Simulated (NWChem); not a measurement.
# BrCl (bromine chloride) at 6 levels

We compute a comparison of 6 runs (M06-2X/def2-TZVPPD, BHLYP/def2-TZVPPD, M06-L/def2-TZVPPD, PBE0/def2-TZVPPD, r2SCAN/def2-TZVPPD, revPBE/def2-TZVPPD) of BrCl (bromine chloride). 

The results are computed with NWChem 7.3.0.

**Experimental background.**

The values below refer to the gaseous diatomic molecule and come from reference works.

Microwave spectroscopy gives an equilibrium bond length r_e of 2.136091 ± 0.000021 Å [4]. Other compiled bond lengths are 2.138 Å [6] and 2.14 Å, the latter resting mainly on molecular spectroscopy [5]. Because r_e refers to the minimum of the potential curve, it can be compared directly with a calculated minimum, without a vibrational correction.

The energy for dissociation into gaseous Br and Cl atoms is listed as 51.5 kcal/mol at 298 K [1]. Compiled bond energies are 51.5 kcal/mol [2] and 52.1 kcal/mol [3]. The formation enthalpy at 298 K, combined with the well-known enthalpies of the atoms, leads to slightly more than 52 kcal/mol, which favours the higher figure at that temperature. A static calculation without spin–orbit coupling should give a larger well depth. Fine structure of the separated atoms, chiefly bromine, lowers the measured energy by about 4 kcal/mol, and zero-point motion lowers it by a further 0.6 kcal/mol or so. Thermal enthalpy at 298 K restores about 0.7 kcal/mol.

The standard enthalpy of formation of the gas is 14.6 kJ/mol [7], also given as 3.50 kcal/mol at 298 K [8]. At 0 K it is 5.28 kcal/mol [9]. The two temperatures involve different reference states, since bromine is liquid at 298 K and crystalline at 0 K.

The electric dipole moment has a magnitude of 0.52 D [10].

The nuclear quadrupole coupling constant eQq/h of ³⁵Cl, from hyperfine structure in the microwave rotational spectrum, is −103.6 MHz [12]; a 1955 compilation gives the same magnitude [11]. This is an early value, and later microwave work puts the magnitude roughly 1 % lower. For ⁷⁹Br the magnitude is 876.8 MHz [11].

Sources

[1] a printed reference work, on bond dissociation energies of gaseous molecules
[2] a printed reference work, on lone pairs, electronegativity and diatomic bond energies
[3] a printed reference work, on bond properties of heteronuclear diatomic molecules
[4] a printed reference work, on nuclear moments and diatomic microwave bond lengths
[5] a printed reference work, on bond energies and bond lengths of simple molecules
[6] a printed reference work, on bond force constants and lengths of diatomic molecules
[7] a printed reference work, on standard thermodynamic properties of inorganic substances
[8] a printed reference work, on thermodynamic properties of gaseous interhalogen compounds
[9] a printed reference work, on thermochemical properties of bromine and cadmium compounds
[10] a printed reference work, on molecular shape, bond polarity and dipole moments
[11] a printed reference work, on nuclear quadrupole coupling in diatomic halides
[12] a printed reference work, on nuclear quadrupole coupling constants and chemical bonding

The runs below aren't set against these values.

### 1 The system as given

BrCl has 2 atoms, charge 0, and is taken as a singlet. SMILES: `ClBr`. Geometry: the measured bond length.

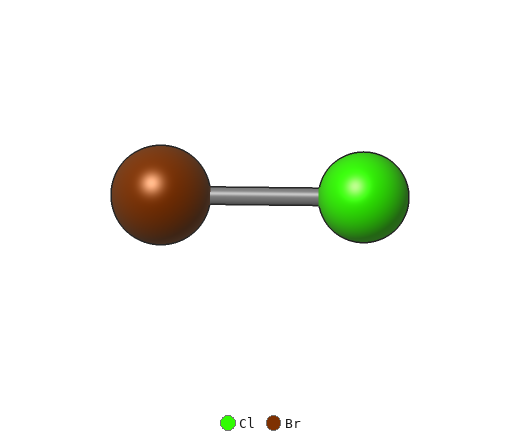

The structure, seen from a chosen angle (chlorine green, bromine brown).

### 2 Energy and gradient at M06-2X/def2-TZVPPD (run 1)

Contents of test.nw:

```
start test
title "BrCl M06-2X"
memory total 2200 mb

geometry noautosym nocenter noautoz
  Cl       0.000000       0.000000       0.000000
  Br       0.000000       0.000000       2.136065
end

basis "ao basis" spherical bse
  Cl library def2-TZVPPD
  Br library def2-TZVPPD
end

dft
  xc m06-2x
  grid fine
  convergence energy 1e-08
  iterations 100
  mulliken
  print low
end

task dft gradient
```

Started as:

```bash
$ nwchem test.nw > test.out
```

Standard output:

```text
[...]
 d= 0,ls=0.0,diis     1  -3034.3465559869 -3.18D+03  3.62D-03  1.05D+00     3.4
[...]
 d= 0,ls=0.0,diis     8  -3034.3691697235 -7.20D-09  3.32D-07  1.53D-09    18.8
         Total DFT energy =    -3034.369169723460
      One electron energy =    -4510.833155924757
           Coulomb energy =     1448.697243630324
    Exchange-Corr. energy =     -119.635355752262
 Nuclear repulsion energy =      147.402098323235
[...]
      Total Density - Mulliken Population Analysis
     ---------------------------------------------
    Atom       Charge   Shell Charges
 -----------   ------   -------------------------------------------------------
    1 Cl  17    17.08   2.01  0.43  1.53  1.15  0.83  0.01  4.20  1.66  1.11  2.73  1.33  0.02  0.00  0.01  0.05  0.00  0.01
    2 Br  35    34.92   2.00  2.01  1.14  0.80  1.04  1.00  0.03  6.00  5.93  1.23  2.72  0.95  0.00  9.00  0.98  0.03  0.07 -0.01  0.01
[...]
                         DFT ENERGY GRADIENTS
    atom               coordinates                        gradient
                 x          y          z           x          y          z
   1 Cl      0.000000   0.000000   0.000000   -0.000000   0.000000  -0.000600
   2 Br      0.000000   0.000000   4.036578    0.000000  -0.000000   0.000600
 Task  times  cpu:       32.2s     wall:       32.2s
 Total times  cpu:       32.2s     wall:       32.2s
```

Wall time 33 s (1 thread of Intel Xeon Platinum 8559C (Emerald Rapids), shared host); peak memory 0.13 GiB.

### 3 Energy and gradient at BHLYP/def2-TZVPPD (run 2)

Contents of run.py:

```python
from ase import Atoms
from ase.calculators.nwchem import NWChem

system = Atoms(['Cl', 'Br'], positions=[
    [0.000000, 0.000000, 0.000000],
    [0.000000, 0.000000, 2.136065],
])

calc = NWChem(
    label='brcl',
    theory='dft',
    memory='2200 mb',
    basis='def2-TZVPPD',
    basispar='spherical bse',
    dft={'xc': 'bhlyp', 'mult': '1', 'grid': 'fine', 'convergence': 'energy 1e-08', 'iterations': '100', 'mulliken': None},
)
system.calc = calc

forces = system.get_forces()
print(f"energy = {system.get_potential_energy():.6f} eV")
print("forces (eV/A):")
for s, f in zip(system.symbols, forces):
    print(f"{s:2s} {f[0]:10.5f} {f[1]:10.5f} {f[2]:10.5f}")
print("dipole (e A):", system.get_dipole_moment().round(4))
```

Started as:

```bash
$ export ASE_NWCHEM_COMMAND="nwchem PREFIX.nwi > PREFIX.nwo"
$ python run.py
```

Standard output:

```text
energy = -82568.520059 eV
forces (eV/A):
Cl    0.00000    0.00000    0.03867
Br   -0.00000   -0.00000   -0.03867
dipole (e A): [0.     0.     0.0999]
```

The calculator wrote brcl.nwi:

```
title "brcl"

permanent_dir brcl

scratch_dir brcl

start brcl

geometry units angstrom nocenter noautosym noautoz
  Cl 0.0000000000000000e+00 0.0000000000000000e+00 0.0000000000000000e+00
  Br 0.0000000000000000e+00 0.0000000000000000e+00 2.1360649999999999e+00
end

memory 2200 mb

basis spherical bse noprint
   * library def2-TZVPPD
end

dft
  xc bhlyp
  mult 1
  grid fine
  convergence energy 1e-08
  iterations 100
  mulliken
end

task dft gradient
```

brcl.nwo:

```text
Northwest Computational Chemistry Package (NWChem) 7.3.0
             --------------------------------------------------------

           Job information
           ---------------

    nwchem branch   = 7.3.0
    use scalapack   = T
    input           = brcl.nwi
    prefix          = brcl.
    data base       = brcl/brcl.db
    status          = startup
    nproc           =        1

           Memory information
           ------------------

    heap     =     72089594 doubles =      550.0 Mbytes
    stack    =     72089599 doubles =      550.0 Mbytes
    global   =    144179200 doubles =     1100.0 Mbytes (distinct from heap & stack)
    total    =    288358393 doubles =     2200.0 Mbytes
    verify   = yes
    hardfail = no

[... 72 lines left out ...]
  convergence criterion.
[... 38 lines left out ...]
          Spatial weights used:  Erf1
[... 71 lines left out ...]
         Total DFT energy =    -3034.337169910755
[... 3 lines left out ...]
 Nuclear repulsion energy =      147.402098323235
[... 851 lines left out ...]
          Convergence on gradient requested:  5.00D-04
[... 25 lines left out ...]
          total energy or number of iterations.
[... 18 lines left out ...]
                            NWChem DFT Gradient Module
                            --------------------------

                                       brcl

  charge          =   0.00
  wavefunction    = closed shell

                         DFT ENERGY GRADIENTS

    atom               coordinates                        gradient
                 x          y          z           x          y          z
   1 Cl      0.000000   0.000000   0.000000   -0.000000  -0.000000  -0.000752
   2 Br      0.000000   0.000000   4.036578    0.000000   0.000000   0.000752

                 ----------------------------------------
                 |  Time  |  1-e(secs)   |  2-e(secs)   |
                 ----------------------------------------
                 |  CPU   |       0.01   |      12.01   |
                 ----------------------------------------
                 |  WALL  |       0.01   |      12.01   |
                 ----------------------------------------

 Task  times  cpu:       31.9s     wall:       31.9s
 Total times  cpu:       31.9s     wall:       31.9s
```

It took 33 s on 1 thread of Intel Xeon Platinum 8559C (Emerald Rapids), shared host; peak memory 0.13 GiB.

Run 3 isn't shown in full; the table further down has it.

### 4 Energy and forces at PBE0/def2-TZVPPD (run 4)

Contents of struct.nw:

```
start struct
memory total 2200 mb
charge 0

geometry units angstroms noautosym nocenter noautoz
Cl    0.000000    0.000000    0.000000
Br    0.000000    0.000000    2.136065
end

basis spherical bse
Cl library def2-TZVPPD
Br library def2-TZVPPD
end

dft
xc pbe0
grid fine
convergence energy 1e-08
maxiter 100
mulliken
end

task dft gradient
```

Started as:

```bash
$ nwchem struct.nw > struct.out
```

Standard output:

```text
[...]
          Wavefunction type:  closed shell.
          No. of atoms     :     2
          No. of electrons :    52
[...]
          Charge           :     0
          Spin multiplicity:     1
[...]
          AO basis - number of functions:   108
[...]
              XC Information
              --------------
                         PBE0 Method XC Functional
                     Hartree-Fock (Exact) Exchange  0.250
          PerdewBurkeErnzerhof Exchange Functional  0.750
            Perdew 1991 LDA Correlation Functional  1.000 local
           PerdewBurkeErnz. Correlation Functional  1.000 non-local
[...]
 d= 0,ls=0.0,diis     1  -3033.8719790878 -3.18D+03  4.25D-03  7.62D-01     3.2
[...]
 d= 0,ls=0.0,diis     8  -3033.8998470333  2.98D-09  1.74D-06  8.45D-08    17.5
         Total DFT energy =    -3033.899847033326
      One electron energy =    -4510.446985011885
           Coulomb energy =     1448.257254831246
    Exchange-Corr. energy =     -119.112215175922
 Nuclear repulsion energy =      147.402098323235
[...]
      Total Density - Mulliken Population Analysis
     ---------------------------------------------
    Atom       Charge   Shell Charges
 -----------   ------   -------------------------------------------------------
    1 Cl  17    17.08   2.01  0.43  1.52  1.16  0.85  0.00  4.19  1.67  1.09  2.80  1.27  0.02  0.00  0.01  0.05  0.01  0.01
    2 Br  35    34.92   2.00  2.01  1.16  0.78  1.08  0.97  0.02  6.00  5.93  1.29  2.66  0.95  0.01  8.96  1.01  0.04  0.07 -0.01  0.01
[...]
  wavefunction    = closed shell
                         DFT ENERGY GRADIENTS
    atom               coordinates                        gradient
                 x          y          z           x          y          z
   1 Cl      0.000000   0.000000   0.000000   -0.000000  -0.000000  -0.002133
   2 Br      0.000000   0.000000   4.036578    0.000000   0.000000   0.002133
[...]
```

Run time: 31 s. Hardware: 1 thread of Intel Xeon Platinum 8559C (Emerald Rapids), shared host; peak memory 0.13 GiB.

Run 5 isn't shown in full; the table further down has it.

### 5 Energy and gradient at revPBE/def2-TZVPPD (run 6)

Contents of job.nw:

```
START job
memory stack 880 mb heap 220 mb global 1100 mb

GEOMETRY units angstrom noautosym nocenter noautoz
  Cl       0.000000       0.000000       0.000000
  Br       0.000000       0.000000       2.136065
END

BASIS spherical bse
  * library def2-TZVPPD
END

DFT
  xc revpbe cpbe96
  grid fine
  convergence energy 1e-08
  iterations 100
  mulliken
END

TASK dft gradient
```

Started as:

```bash
$ nwchem job.nw > job.out
```

Standard output:

```text
[...]
          Wavefunction type:  closed shell.
          No. of atoms     :     2
          No. of electrons :    52
[...]
          Charge           :     0
          Spin multiplicity:     1
[...]
          AO basis - number of functions:   108
[...]
              XC Information
              --------------
                        RevPBE Exchange Functional  1.000
            Perdew 1991 LDA Correlation Functional  1.000 local
           PerdewBurkeErnz. Correlation Functional  1.000 non-local
[...]
 d= 0,ls=0.0,diis     1  -3034.0123555631 -3.18D+03  5.37D-03  1.20D+00     3.2
[...]
 d= 0,ls=0.0,diis    11  -3034.0480382226 -9.23D-11  4.35D-08  6.30D-11    23.4
         Total DFT energy =    -3034.048038222594
      One electron energy =    -4510.040952670417
           Coulomb energy =     1447.817290304461
    Exchange-Corr. energy =     -119.226474179873
 Nuclear repulsion energy =      147.402098323235
[...]
      Total Density - Mulliken Population Analysis
     ---------------------------------------------
    Atom       Charge   Shell Charges
 -----------   ------   -------------------------------------------------------
    1 Cl  17    17.07   2.01  0.43  1.52  1.17  0.84  0.01  4.19  1.67  1.09  2.80  1.23  0.02  0.00  0.01  0.05  0.01  0.00
    2 Br  35    34.93   2.00  2.01  1.16  0.78  1.10  0.96  0.03  6.00  5.92  1.31  2.64  0.95  0.02  8.95  1.01  0.06  0.07 -0.00  0.01
[...]
  wavefunction    = closed shell
                         DFT ENERGY GRADIENTS
    atom               coordinates                        gradient
                 x          y          z           x          y          z
   1 Cl      0.000000   0.000000   0.000000   -0.000000  -0.000000   0.010047
   2 Br      0.000000   0.000000   4.036578    0.000000   0.000000  -0.010047
[...]
```

Wall time 36 s (1 thread of Intel Xeon Platinum 8559C (Emerald Rapids), shared host); peak memory 0.13 GiB.

### 6 The series

| run | level | energy (Eh) | largest force (eV/Å) | wall time |
| --- | --- | --- | --- | --- |
| 1 | M06-2X/def2-TZVPPD | -3034.369170 | 0.031 | 33 s |
| 2 | BHLYP/def2-TZVPPD | -3034.337170 | 0.039 | 33 s |
| 3 | M06-L/def2-TZVPPD | -3034.248671 | 0.056 | 37 s |
| 4 | PBE0/def2-TZVPPD | -3033.899847 | 0.110 | 31 s |
| 5 | r2SCAN/def2-TZVPPD | -3034.300593 | 0.146 | 33 s |
| 6 | revPBE/def2-TZVPPD | -3034.048038 | 0.517 | 36 s |

### 7 Results

| quantity | value |
| --- | --- |
| run 6: total energy | -3034.04804 Eh |
| run 6: dipole moment | 0.43 D |
| run 6: HOMO energy | -7.02 eV |
| run 6: LUMO energy | -4.33 eV |
| run 6: HOMO–LUMO gap | 2.69 eV |
| run 6: largest force on an atom | 0.517 eV/Å |

In words: Over runs 2, 3, 4, 5, 6 the dipole moment (its size) runs from 0.43 D (r2SCAN/def2-TZVPPD) to 0.61 D (M06-L/def2-TZVPPD). Over runs 2, 3, 4, 5, 6 the HOMO–LUMO gap runs from 2.69 eV (revPBE/def2-TZVPPD) to 7.23 eV (BHLYP/def2-TZVPPD). Totals of different functionals can't be ranked against each other. All runs together took 3.4 min, the longest 37 s.
